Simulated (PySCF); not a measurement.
# BrF (bromine fluoride): levels of theory compared

We compute a comparison of 6 runs (HF/3-21G, HF/def2-SVP, CAM-B3LYP/cc-pVDZ, PBE0/def2-SVP, SVWN5/6-31G**, B3LYP/6-31G*) of BrF (bromine fluoride). The job is set up through a Python script.

Program for the calculation: PySCF 2.14.0.

**Experimental background.**

All values here are compiled ones for gaseous BrF, better suited to checking a calculation broadly than to fine tests.

The bond length is given as 1.76 Å, mainly from molecular spectroscopy [4], and as 1.7556 Å [5]. The second is an older value, slightly below the usual equilibrium length of 1.76 Å, so its last two digits should carry little weight.

The bond dissociation energy is 59.4 kcal/mol at 298 K [9]. The same figure recurs elsewhere [10][11] and counts once; it is old, and some later compilations give more. A static calculation without spin-orbit coupling should come out roughly 4 kcal/mol higher, mostly because of the splitting in atomic bromine. Zero-point energy, about 1 kcal/mol, is nearly cancelled by the thermal correction to 298 K.

The formation enthalpy is −58.6 kJ/mol at 298.15 K [1], −12.1 ± 0.4 kcal/mol (about −51 kJ/mol) at 0 K [3], and −93.8 kJ/mol in another compilation [2]. The first two agree once the heat content of the elements, chiefly condensed bromine, is allowed for. Combined with the enthalpies of the gaseous atoms, −58.6 kJ/mol also reproduces the dissociation energy above, whereas −93.8 kJ/mol would require a bond stronger by some 35 kJ/mol and is doubtful.

The dipole moment is listed as 1.42 D [6] and 1.29 D [7]. The lower figure is an old microwave value, and later measurements support the higher.

The ⁷⁹Br quadrupole coupling is 1089.0 MHz in magnitude [8], an old value that tests the size of the computed field gradient but not its sign.

Sources

[1] a printed reference work, on standard electrode potentials and thermochemical data tables
[2] a printed reference work, on standard thermodynamic properties of inorganic substances
[3] a printed reference work, on enthalpies of formation of small gas molecules
[4] a printed reference work, on bond energies and bond lengths of simple molecules
[5] a printed reference work, on bond force constants and lengths of diatomic molecules
[6] a printed reference work, on molecular shape, bond polarity and dipole moments
[7] a printed reference work, on preparation and properties of halogen fluorides
[8] a printed reference work, on nuclear quadrupole coupling in diatomic halides
[9] a printed reference work, on bond dissociation energies of gaseous molecules
[10] a printed reference work, on lone pairs, electronegativity and diatomic bond energies
[11] a printed reference work, on thermodynamic properties of gaseous interhalogen compounds

The runs below aren't set against these values.

**1. The molecule**

BrF: 2 atoms, total charge 0, spin state singlet. As SMILES, `FBr`. The shape is that of a PBE0-D4/def2-TZVP optimisation.

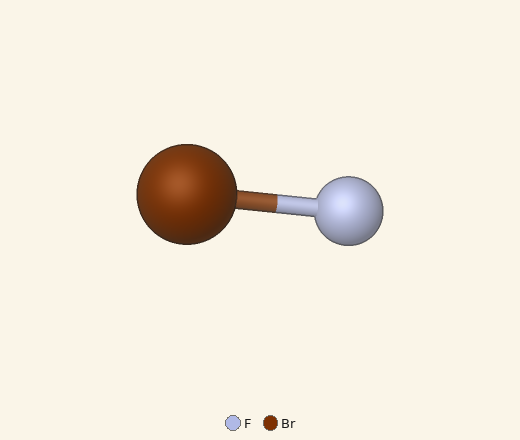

Viewed from a chosen angle; fluorine light blue, bromine brown.

**2. Energy and forces at HF/3-21G (run 1)**

Input file input.xyz:

```xyz
2
BrF
F      0.000000     0.000000     0.023210
Br     0.000000     0.000000     1.776730
```

Input file calc.py:

```python
from pyscf import gto

system = gto.M(
    atom='input.xyz',
    max_memory=1860,
    charge=0,
    verbose=3,
    basis='3-21g',
    spin=0,
)

myscf = system.RHF()
myscf.conv_tol = 1e-10
myscf.kernel()
if not myscf.converged:
    myscf = myscf.newton().run(myscf.mo_coeff, myscf.mo_occ)

e_tot = myscf.e_tot
print('E(%s) = %.9f' % ('HF', e_tot))
grad = myscf.nuc_grad_method().kernel()
myscf.analyze()
```

Started as:

```sh
$ OMP_NUM_THREADS=1 python calc.py
```

The log of the run:

```text
converged SCF energy = -2658.87982484626
E(HF) = -2658.879824846
--------------- RHF gradients ---------------
         x                y                z
0 F     0.0000000000     0.0000000000     0.0138105197
1 Br    -0.0000000000    -0.0000000000    -0.0138105197
----------------------------------------------
**** MO energy ****
MO #1   energy= -486.849091210713  occ= 2
MO #2   energy= -64.8556466184276  occ= 2
MO #3   energy= -58.0444681629368  occ= 2
MO #4   energy= -58.0419386906348  occ= 2
MO #5   energy= -58.0419386906347  occ= 2
MO #6   energy= -26.1706720052045  occ= 2
MO #7   energy= -9.84690001049413  occ= 2
MO #8   energy= -7.43092001438829  occ= 2
MO #9   energy= -7.41610264795923  occ= 2
MO #10  energy= -7.41610264795922  occ= 2
MO #11  energy= -3.16252511317569  occ= 2
MO #12  energy= -3.15532107207553  occ= 2
MO #13  energy= -3.15532107207551  occ= 2
MO #14  energy= -3.13752882016631  occ= 2
MO #15  energy= -3.1375288201663   occ= 2
MO #16  energy= -1.57410091397725  occ= 2
MO #17  energy= -1.00856363575102  occ= 2
MO #18  energy= -0.66242870219716  occ= 2
MO #19  energy= -0.662428702197157 occ= 2
MO #20  energy= -0.614931251627315 occ= 2
MO #21  energy= -0.435355202671412 occ= 2
MO #22  energy= -0.435355202671403 occ= 2
MO #23  energy= 0.0789791148073009 occ= 0
MO #24  energy= 0.760265130269604  occ= 0
MO #25  energy= 0.795667300901384  occ= 0
MO #26  energy= 0.806120763363565  occ= 0
MO #27  energy= 0.806120763363577  occ= 0
MO #28  energy= 2.22111179254457   occ= 0
MO #29  energy= 2.22111179254458   occ= 0
MO #30  energy= 2.37666779431046   occ= 0
MO #31  energy= 3.53560868732134   occ= 0
 ** Mulliken atomic charges  **
charge of    0F =     -0.32642
charge of    1Br =      0.32642
Dipole moment(X, Y, Z, Debye): -0.00000, -0.00000,  1.90103
```

Run time: 1.4 s. Hardware: 1 thread of Arm Neoverse N1, shared host; peak memory 0.12 GiB.

**3. Energy and forces at HF/def2-SVP (run 2)**

Input file input.py:

```python
# bromine fluoride
from pyscf import gto

system = gto.Mole()
system.atom = '''
F    0.000000   0.000000   0.023210
Br   0.000000   0.000000   1.776730
'''
system.basis = 'def2-svp'
system.max_memory = 1860
system.verbose = 3
system.build()

mf = system.RHF()
mf.conv_tol = 1e-10
mf.kernel()
if not mf.converged:
    mf = mf.newton().run(mf.mo_coeff, mf.mo_occ)

e_final = mf.e_tot
print('Final energy', e_final)
grad = mf.nuc_grad_method().kernel()
dip = mf.dip_moment()
pop, q = mf.mulliken_pop()
```

Started as:

```sh
$ OMP_NUM_THREADS=1 python input.py
```

The log of the run:

```text
converged SCF energy = -2671.37504213786
Final energy -2671.375042137864
--------------- RHF gradients ---------------
         x                y                z
0 F    -0.0000000000     0.0000000000    -0.0067719242
1 Br     0.0000000000    -0.0000000000     0.0067719242
----------------------------------------------
Dipole moment(X, Y, Z, Debye): -0.00000, -0.00000,  1.98868
 ** Mulliken pop  **
pop of  0 F 1s            1.99190
pop of  0 F 2s            1.13251
pop of  0 F 3s            0.85053
pop of  0 F 2px           1.22144
pop of  0 F 2py           1.22144
pop of  0 F 2pz           0.83098
pop of  0 F 3px           0.75566
pop of  0 F 3py           0.75566
pop of  0 F 3pz           0.64498
pop of  0 F 3dxy          0.00000
pop of  0 F 3dyz          0.00118
pop of  0 F 3dz^2         0.00404
pop of  0 F 3dxz          0.00118
pop of  0 F 3dx2-y2       0.00000
pop of  1 Br 1s           1.99994
pop of  1 Br 2s           1.99982
pop of  1 Br 3s           1.99637
pop of  1 Br 4s           1.41763
pop of  1 Br 5s           0.53757
pop of  1 Br 2px          1.99916
pop of  1 Br 2py          1.99916
pop of  1 Br 2pz          1.99866
pop of  1 Br 3px          1.99692
pop of  1 Br 3py          1.99692
pop of  1 Br 3pz          1.99124
pop of  1 Br 4px          0.92198
pop of  1 Br 4py          0.92198
pop of  1 Br 4pz          0.35407
pop of  1 Br 5px          1.08494
pop of  1 Br 5py          1.08494
pop of  1 Br 5pz          0.21181
pop of  1 Br 3dxy         1.64791
pop of  1 Br 3dyz         1.64610
pop of  1 Br 3dz^2        1.64697
pop of  1 Br 3dxz         1.64610
pop of  1 Br 3dx2-y2      1.64791
pop of  1 Br 4dxy         0.34376
pop of  1 Br 4dyz         0.34659
pop of  1 Br 4dz^2        0.34907
pop of  1 Br 4dxz         0.34659
pop of  1 Br 4dx2-y2      0.34376
pop of  1 Br 5dxy         0.00833
pop of  1 Br 5dyz         0.02604
pop of  1 Br 5dz^2        0.04190
pop of  1 Br 5dxz         0.02604
pop of  1 Br 5dx2-y2      0.00833
 ** Mulliken atomic charges  **
charge of    0F =     -0.41150
charge of    1Br =      0.41150
```

Run time: 2.3 s. Hardware: 1 thread of Arm Neoverse N1, shared host; peak memory 0.12 GiB.

Runs 3 to 5 aren't shown in full; the table further down has their settings and results.

**4. Energy and gradient at B3LYP/6-31G(d) (Cartesian functions) (run 6)**

Input file input.py:

```python
# bromine fluoride
import pyscf.grad
from pyscf import gto, dft

mol = gto.Mole()
mol.atom = '''
F        0.000000       0.000000       0.023210
Br       0.000000       0.000000       1.776730
'''
mol.max_memory = 1860
mol.verbose = 4
mol.spin = 0
mol.cart = True
mol.basis = '6-31g*'
mol.build()

mf = dft.RKS(mol, xc='b3lyp')
mf.grids.level = 5
mf.conv_tol = 1e-10
mf.kernel()
if not mf.converged:
    mf = mf.newton().run(mf.mo_coeff, mf.mo_occ)

e_final = mf.e_tot
print('E(%s) = %.9f' % ('B3LYP', e_final))
grad = mf.Gradients().kernel()
mf.analyze()
```

Started as:

```sh
$ OMP_NUM_THREADS=1 python input.py
```

The log of the run:

```text
PySCF version 2.14.0

[INPUT] num. atoms = 2
[INPUT] num. electrons = 44
[INPUT] charge = 0
[INPUT] spin (= nelec alpha-beta = 2S) = 0
[INPUT] symmetry False subgroup None
[INPUT] Mole.unit = angstrom
[INPUT] Cartesian GTO integrals (6d 10f)
[INPUT] Symbol           X                Y                Z      unit          X                Y                Z       unit  Magmom
[INPUT]  1 F      0.000000000000   0.000000000000   0.023210000000 AA    0.000000000000   0.000000000000   0.043860543351 Bohr   0.0
[INPUT]  2 Br     0.000000000000   0.000000000000   1.776730000000 AA    0.000000000000   0.000000000000   3.357533097298 Bohr   0.0

nuclear repulsion = 95.0606901773576
number of shells = 18
number of NR pGTOs = 128
number of NR cGTOs = 50
basis = 6-31g*
ecp = {}

[... 51 lines left out ...]
converged SCF energy = -2673.64844499286
[... 19 lines left out ...]
MO #1   energy= -482.930010272964  occ= 2
[... 6 lines left out ...]
MO #8   energy= -6.60963416513513  occ= 2
[... 6 lines left out ...]
MO #15  energy= -2.67649294567829  occ= 2
[... 6 lines left out ...]
MO #22  energy= -0.304798385528902 occ= 2
[... 6 lines left out ...]
MO #29  energy= 0.547555537825801  occ= 0
[... 6 lines left out ...]
MO #36  energy= 1.5675864968198    occ= 0
[... 6 lines left out ...]
MO #43  energy= 3.7944469005958    occ= 0
[... 6 lines left out ...]
MO #50  energy= 90.1985494349825   occ= 0
[... 55 lines left out ...]
Dipole moment(X, Y, Z, Debye): -0.00000, -0.00000,  1.33440
```

It took 8.7 s on 1 thread of Arm Neoverse N1, shared host; peak memory 0.51 GiB.

**5. Overview of the runs**

```csv
run,level,integration grid,Cartesian functions,energy (Eh),dipole moment (D),HOMO energy (eV),LUMO energy (eV),wall time
1,HF/3-21G,–,no,-2658.879825,1.90,-11.85,2.15,1.4 s
2,HF/def2-SVP,–,no,-2671.375042,1.99,-12.28,1.25,2.3 s
3,CAM-B3LYP/cc-pVDZ,5,no,-2674.001671,1.56,-10.00,-1.74,11 s
4,PBE0/def2-SVP,5,no,-2673.139522,1.53,-8.67,-3.05,6.9 s
5,SVWN5/6-31G** (spherical functions),5,no,-2669.429990,1.22,-7.14,-4.40,6.3 s
6,B3LYP/6-31G* (Cartesian functions),5,yes,-2673.648445,1.33,-8.29,-3.30,8.7 s
```

**6. What came out**

| quantity | value |
| --- | --- |
| run 6: total energy | -2673.64844 Eh |
| run 6: dipole moment | 1.33 D |
| run 6: HOMO energy | -8.29 eV |
| run 6: LUMO energy | -3.30 eV |
| run 6: HOMO–LUMO gap | 4.99 eV |
| run 6: largest force on an atom | 1.035 eV/Å |

The dipole moment (its size) runs from 1.22 D (SVWN5/6-31G**) to 1.99 D (HF/def2-SVP). The two ends differ in method and basis. The HOMO–LUMO gap runs from 2.75 eV (SVWN5/6-31G**) to 14.00 eV (HF/3-21G). Totals of different functionals can't be ranked against each other. All runs together took 37 s, the longest 11 s.
